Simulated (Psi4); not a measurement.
**NaCl (SMILES [Na][Cl]): levels of theory compared**

Aim: a comparison of 4 runs (HF/3-21G, BLYP/6-31G, PBE0/def2-SVP, ACPF/jun-cc-pVDZ) of NaCl. 

The results are computed with Psi4 1.11.

2 further runs of the same task are left out: 2 set aside as unsound or not needed.

**What is known from experiment.**

The values below come from reference works and describe the free NaCl monomer, not the rock-salt crystal. As compiled figures, they suit a general check of a calculation better than a fine test. The equilibrium bond length is given as 2.36 Å [7] and, for Na³⁵Cl, as 236.1 pm [5], which agree within rounding. The rotational constant is 0.218 cm⁻¹ [9], as expected for the ³⁵Cl species at that distance. For the stretching vibration, the reference works give 366 cm⁻¹ [11] and, for Na³⁵Cl, 364.6 cm⁻¹ [5] and 380 cm⁻¹ [10]. The last is an old, rough figure and lies well above the usual harmonic wavenumber of about 365 cm⁻¹. The 364.6 cm⁻¹ value is labelled a fundamental [5], but it matches the harmonic constant; anharmonicity puts the true fundamental some 3 to 4 cm⁻¹ lower. It is therefore best compared with a calculated harmonic wavenumber.

The dipole moment is listed as 8.97 D [7], 9.00 D [8] and, for Na³⁵Cl, 30.05 × 10⁻³⁰ C m [5]; the last is equivalent to about 9.0 D. Bond energies depend on the dissociation limit chosen. Measured from the potential minimum, separation into Na⁺ and Cl⁻ takes 5.750 eV [4], whereas separation of Na³⁵Cl into neutral atoms takes 406 kJ/mol [5], or about 4.2 eV. The gap of about 1.5 eV is the ionisation energy of sodium less the electron affinity of chlorine, so the two figures are consistent. An experimental bond energy of 98 kcal/mol [6], about 410 kJ/mol, also fits the neutral limit. The first ionisation energy of the monomer is 8.92 ± 0.06 eV [1]. Its electron affinity is given as 0.727 ± 0.01 eV [2] and as 0.66 eV [3]; the lower figure is an older one, and the higher is to be preferred.

Sources

[1] a printed reference work, on gas-phase ionization energies and ion thermochemistry of chlorine compounds
[2] a printed reference work, on electron affinities of molecules and radicals
[3] a printed reference work, on molecular dipole moments, polarizabilities and electron affinities
[4] a printed reference work, on ionic bond model for alkali halide molecules
[5] a printed reference work, on ionic bonding in gas-phase alkali halide molecules
[6] a printed reference work, on polar covalence and bond energies of gaseous halides
[7] a printed reference work, on thermodynamic properties and molecular dipole moments tables
[8] a printed reference work, on bond lengths and dipole moments of small molecules
[9] a printed reference work, on rotational energy levels and spectroscopy of linear molecules
[10] a printed reference work, on molecular spectroscopy data for small molecules
[11] a printed reference work, on vibrational frequencies versus valence and coordination number

The runs below aren't set against these values.

**1. Starting point**

NaCl has 2 atoms, charge 0, and is taken as a singlet. SMILES: `[Na][Cl]`. The shape is that of a PBE0-D4/def2-TZVP optimisation.

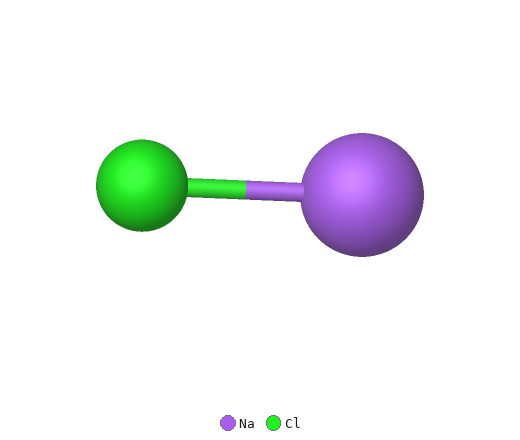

Viewed from a chosen angle; sodium purple, chlorine green.

**2. The energy at HF/3-21G (run 1)**

The input, clna.xyz:

```xyz
2
ClNa
Na    -0.989600     0.304100    -0.517000
Cl     1.019100    -0.364200     0.521000
```

The input, clna.py:

```python
import psi4

psi4.set_memory(1600000000)
psi4.set_num_threads(1)
psi4.core.set_output_file('output.dat', False)

with open('clna.xyz') as f:
    atoms = ''.join(f.readlines()[2:])
molecule = psi4.geometry('0 1\n' + atoms + 'symmetry c1\nno_reorient\nno_com')

psi4.set_options({
    'basis': '3-21G',
    'reference': 'rhf',
    'puream': True,
    'e_convergence': 1e-09,
    'd_convergence': 1e-08,
    'scf_type': 'pk',
})

e, wfn = psi4.energy('hf', return_wfn=True)
psi4.oeprop(wfn, 'MULLIKEN_CHARGES', 'LOWDIN_CHARGES', 'QUADRUPOLE')
print(f'total energy {e:.8f} hartree = {e * 27.211386:.5f} eV')
```

Launch:

```
$ python clna.py
```

output.dat:

```text
[...]
  Running in c1 symmetry.
[...]
  Nuclear repulsion =   41.970734265337242
[...]
  Multiplicity = 1
[...]
  Nalpha       = 14
  Nbeta        = 14
[...]
    Number of basis functions: 26
[...]
   @RHF iter   1:  -618.19822355682959   -4.40289e-01   9.73372e-03 DIIS/ADIIS
[...]
   @RHF iter   9:  -618.24266358813838   -2.84217e-12   3.84273e-09 DIIS
[...]
  @RHF Final Energy:  -618.24266358813838
   => Energetics <=
    Nuclear Repulsion Energy =             41.9707342653372422
    One-Electron Energy =                -945.5680636151787439
    Two-Electron Energy =                 285.3546657617030746
    Total Energy =                       -618.2426635881383845
[...]
 Multipole Moments:
 ------------------------------------------------------------------------------------
     Multipole            Electronic (a.u.)      Nuclear  (a.u.)        Total (a.u.)
 ------------------------------------------------------------------------------------
 L = 1.  Multiply by 2.5417464519 to convert [e a0] to [Debye]
 Dipole X            :        -15.4970896           12.1681355           -3.3289541
 Dipole Y            :          6.4862796           -5.3787275            1.1075522
 Dipole Z            :         -7.7106759            5.9904318           -1.7202441
 Magnitude           :                                                    3.9074092
 L = 2.  Multiply by 1.3450342976 to convert [e a0^2] to [Debye ang]
 Quadrupole XX       :       -114.8777266          101.5182007          -13.3595259
 Quadrupole XY       :         34.2204936          -34.3535247           -0.1330312
[...]
```

Standard output:

```text
total energy -618.24266359 hartree = -16823.23976 eV
```

Wall time 1.6 s (1 thread of Intel Xeon at 2.60GHz (Ice Lake), shared host); peak memory 0.18 GiB.

**3. Energy and gradient at BLYP/6-31G (run 2)**

The input, calc.dat:

```
memory 1.6 GB

molecule system {
  0 1
  Na    -0.989600     0.304100    -0.517000
  Cl     1.019100    -0.364200     0.521000
  units angstrom
  symmetry c1
  no_reorient
  no_com
}

set globals {
  basis                6-31G
  puream               true
  e_convergence        1e-09
  d_convergence        1e-08
  scf_type             pk
  dft_radial_points    99
  dft_spherical_points 590
}

energy_value, wavefunction = gradient("blyp", return_wfn=True)
oeprop(wavefunction, "MAYER_INDICES", "DIPOLE", "MULLIKEN_CHARGES")
```

Launch:

```
$ psi4 calc.dat calc.out -n 1
```

calc.out:

```text
[...]
  Running in c1 symmetry.
[...]
  Nuclear repulsion =   41.970734265337242
[...]
  Multiplicity = 1
[...]
  Nalpha       = 14
  Nbeta        = 14
[...]
    Number of basis functions: 26
[...]
   @RKS iter   1:  -622.40834175536588   -1.48657e-01   1.43035e-02 ADIIS/DIIS
[...]
   @RKS iter   8:  -622.51603993923220   -1.10163e-10   8.13500e-09 DIIS
[...]
  @RKS Final Energy:  -622.51603993923220
   => Energetics <=
    Nuclear Repulsion Energy =             41.9707342653372422
    One-Electron Energy =                -948.5924973307382970
    Two-Electron Energy =                 326.8488802095669143
    DFT Exchange-Correlation Energy =     -42.7431570833980672
    Empirical Dispersion Energy =           0.0000000000000000
    VV10 Nonlocal Energy =                  0.0000000000000000
    Total Energy =                       -622.5160399392322006
[...]
  -Total Gradient:
     Atom            X                  Y                   Z
    ------   -----------------  -----------------  -----------------
       1        0.006760156909    -0.002249122747     0.003493325470
       2       -0.006758193945     0.002248469666    -0.003492311105
[...]
 Multipole Moments:
 ------------------------------------------------------------------------------------
     Multipole            Electronic (a.u.)      Nuclear  (a.u.)        Total (a.u.)
 ------------------------------------------------------------------------------------
 L = 1.  Multiply by 2.5417464519 to convert [e a0] to [Debye]
 Dipole X            :        -15.0371900           12.1681355           -2.8690545
 Dipole Y            :          6.3332698           -5.3787275            0.9545423
 Dipole Z            :         -7.4730218            5.9904318           -1.4825900
 Magnitude           :                                                    3.3675952
[...]
```

Wall time 3.3 s (1 thread of Intel Xeon at 2.60GHz (Ice Lake), shared host); peak memory 0.27 GiB.

Run 3 isn't shown in full; the table further down has it.

**4. Energy and gradient at ACPF/jun-cc-pVDZ (run 4)**

The input, calc.py:

```python
import psi4

psi4.set_memory('1600 MB')
psi4.set_num_threads(1)
psi4.set_output_file('run.log', False)

mol = psi4.geometry("""
Na    -0.989600     0.304100    -0.517000
Cl     1.019100    -0.364200     0.521000
units angstrom
no_reorient
no_com
""")

psi4.set_options(dict(basis='jun-cc-pVDZ', scf_type='pk', soscf=True, orbital_optimizer_package='ooo'))

e_tot = psi4.gradient("acpf")
print('gradient / Eh bohr^-1')
print(e_tot.np.round(6))
for k, v in sorted(psi4.core.scalar_variables().items()):
    print(f'{k:45s} {v:18.10f}')
```

Launch:

```
$ python calc.py
```

run.log:

```text
[...]
  Running in c1 symmetry.
[...]
  Nuclear repulsion =   41.958091510449265
[...]
  Multiplicity = 1
[...]
  Nalpha       = 14
  Nbeta        = 14
[...]
    Number of basis functions: 44
[...]
   @RHF iter   1:  -621.38662229946908   -4.56546e-01   5.94871e-03 DIIS/ADIIS
[...]
      * SCS-MP2 total energy:                 -621.581511537216
[...]
      * MP2 total energy:                     -621.587157579964
[...]
   @RHF iter   6:  -621.43605139999227    1.13687e-13   4.66563e-11 SOSCF, nmicro=conv
[...]
  @RHF Final Energy:  -621.43605139999227
   => Energetics <=
    Nuclear Repulsion Energy =             41.9833846415169489
    One-Electron Energy =                -949.1527135334015384
    Two-Electron Energy =                 285.7332774918922951
    Total Energy =                       -621.4360513999922659
[...]
 Multipole Moments:
 ------------------------------------------------------------------------------------
     Multipole            Electronic (a.u.)      Nuclear  (a.u.)        Total (a.u.)
 ------------------------------------------------------------------------------------
 L = 1.  Multiply by 2.5417464519 to convert [e a0] to [Debye]
 Dipole X            :        -15.3761271           12.1680138           -3.2081133
 Dipole Y            :          6.4460351           -5.3786870            1.0673481
 Dipole Z            :         -7.6481683            5.9903689           -1.6577994
 Magnitude           :                                                    3.7655706
[...]
      * SCS-MP2 total energy:                 -621.581486855653
[...]
      * MP2 total energy:                     -621.587132898718
[...]
```

The script printed:

```text
gradient / Eh bohr^-1
[[ 0.007959 -0.002648  0.004113]
 [-0.007959  0.002648 -0.004113]]
ACPF CORRELATION ENERGY                            -0.1646948360
ACPF DOUBLES ENERGY                                -0.1646948350
ACPF OPPOSITE-SPIN CORRELATION ENERGY              -0.1251670405
ACPF SAME-SPIN CORRELATION ENERGY                  -0.0395277945
ACPF SINGLES ENERGY                                 0.0000000000
ACPF TOTAL ENERGY                                -621.6007570611
CURRENT CORRELATION ENERGY                         -0.1646948360
CURRENT ENERGY                                   -621.6007570611
CURRENT REFERENCE ENERGY                         -621.4360622251
DD SOLVATION ENERGY                                 0.0000000000
FINDIF NUMBER                                       3.0000000000
HF KINETIC ENERGY                                 621.4578623849
HF POTENTIAL ENERGY                             -1242.8939246100
HF TOTAL ENERGY                                  -621.4360622251
HF VIRIAL RATIO                                     1.9999649209
MP2 CORRELATION ENERGY                             -0.1510830833
MP2 DOUBLES ENERGY                                 -0.1510830833
MP2 OPPOSITE-SPIN CORRELATION ENERGY               -0.1097030915
MP2 SAME-SPIN CORRELATION ENERGY                   -0.0413799918
MP2 SINGLES ENERGY                                  0.0000000000
MP2 TOTAL ENERGY                                 -621.5871453084
NUCLEAR REPULSION ENERGY                           41.9707342653
ONE-ELECTRON ENERGY                              -949.1273140130
PCM POLARIZATION ENERGY                             0.0000000000
PE ENERGY                                           0.0000000000
SCF ITERATION ENERGY                             -621.4360622251
SCF ITERATIONS                                      6.0000000000
SCF TOTAL ENERGY                                 -621.4360622251
TWO-ELECTRON ENERGY                               285.7205175226
```

It took 18 s on 1 thread of Intel Xeon at 2.60GHz (Ice Lake), shared host; peak memory 0.41 GiB.

**5. Overview of the runs**

```
run             level      task         integration grid  energy (Eh)  dipole moment (D)  HOMO energy (eV)  LUMO energy (eV)  wall time
  1          HF/3-21G    energy                        –  -618.242664               9.93             -9.42             -0.52      1.6 s
  2        BLYP/6-31G  gradient  99 radial × 590 angular  -622.516040               8.56             -4.97             -2.50      3.3 s
  3     PBE0/def2-SVP  gradient  99 radial × 590 angular  -622.101154               8.28             -6.11             -1.62      3.9 s
  4  ACPF/jun-cc-pVDZ  gradient                        –  -621.600757                  –                 –                 –       18 s
```

**6. What came out**

| quantity | value |
| --- | --- |
| run 4: total energy | -621.60076 Eh |
| run 4: correlation energy | -164.7 mEh |
| run 4: largest force on an atom | 0.480 eV/Å |

**Reading.** Over runs 1, 2, 3 the dipole moment (its size) runs from 8.28 D (PBE0/def2-SVP) to 9.93 D (HF/3-21G). The two ends differ in method and basis. Over runs 1, 2, 3 the HOMO–LUMO gap runs from 2.47 eV (BLYP/6-31G) to 8.90 eV (HF/3-21G). Totals of different functionals can't be ranked against each other. All runs together took 27 s, the longest 18 s.
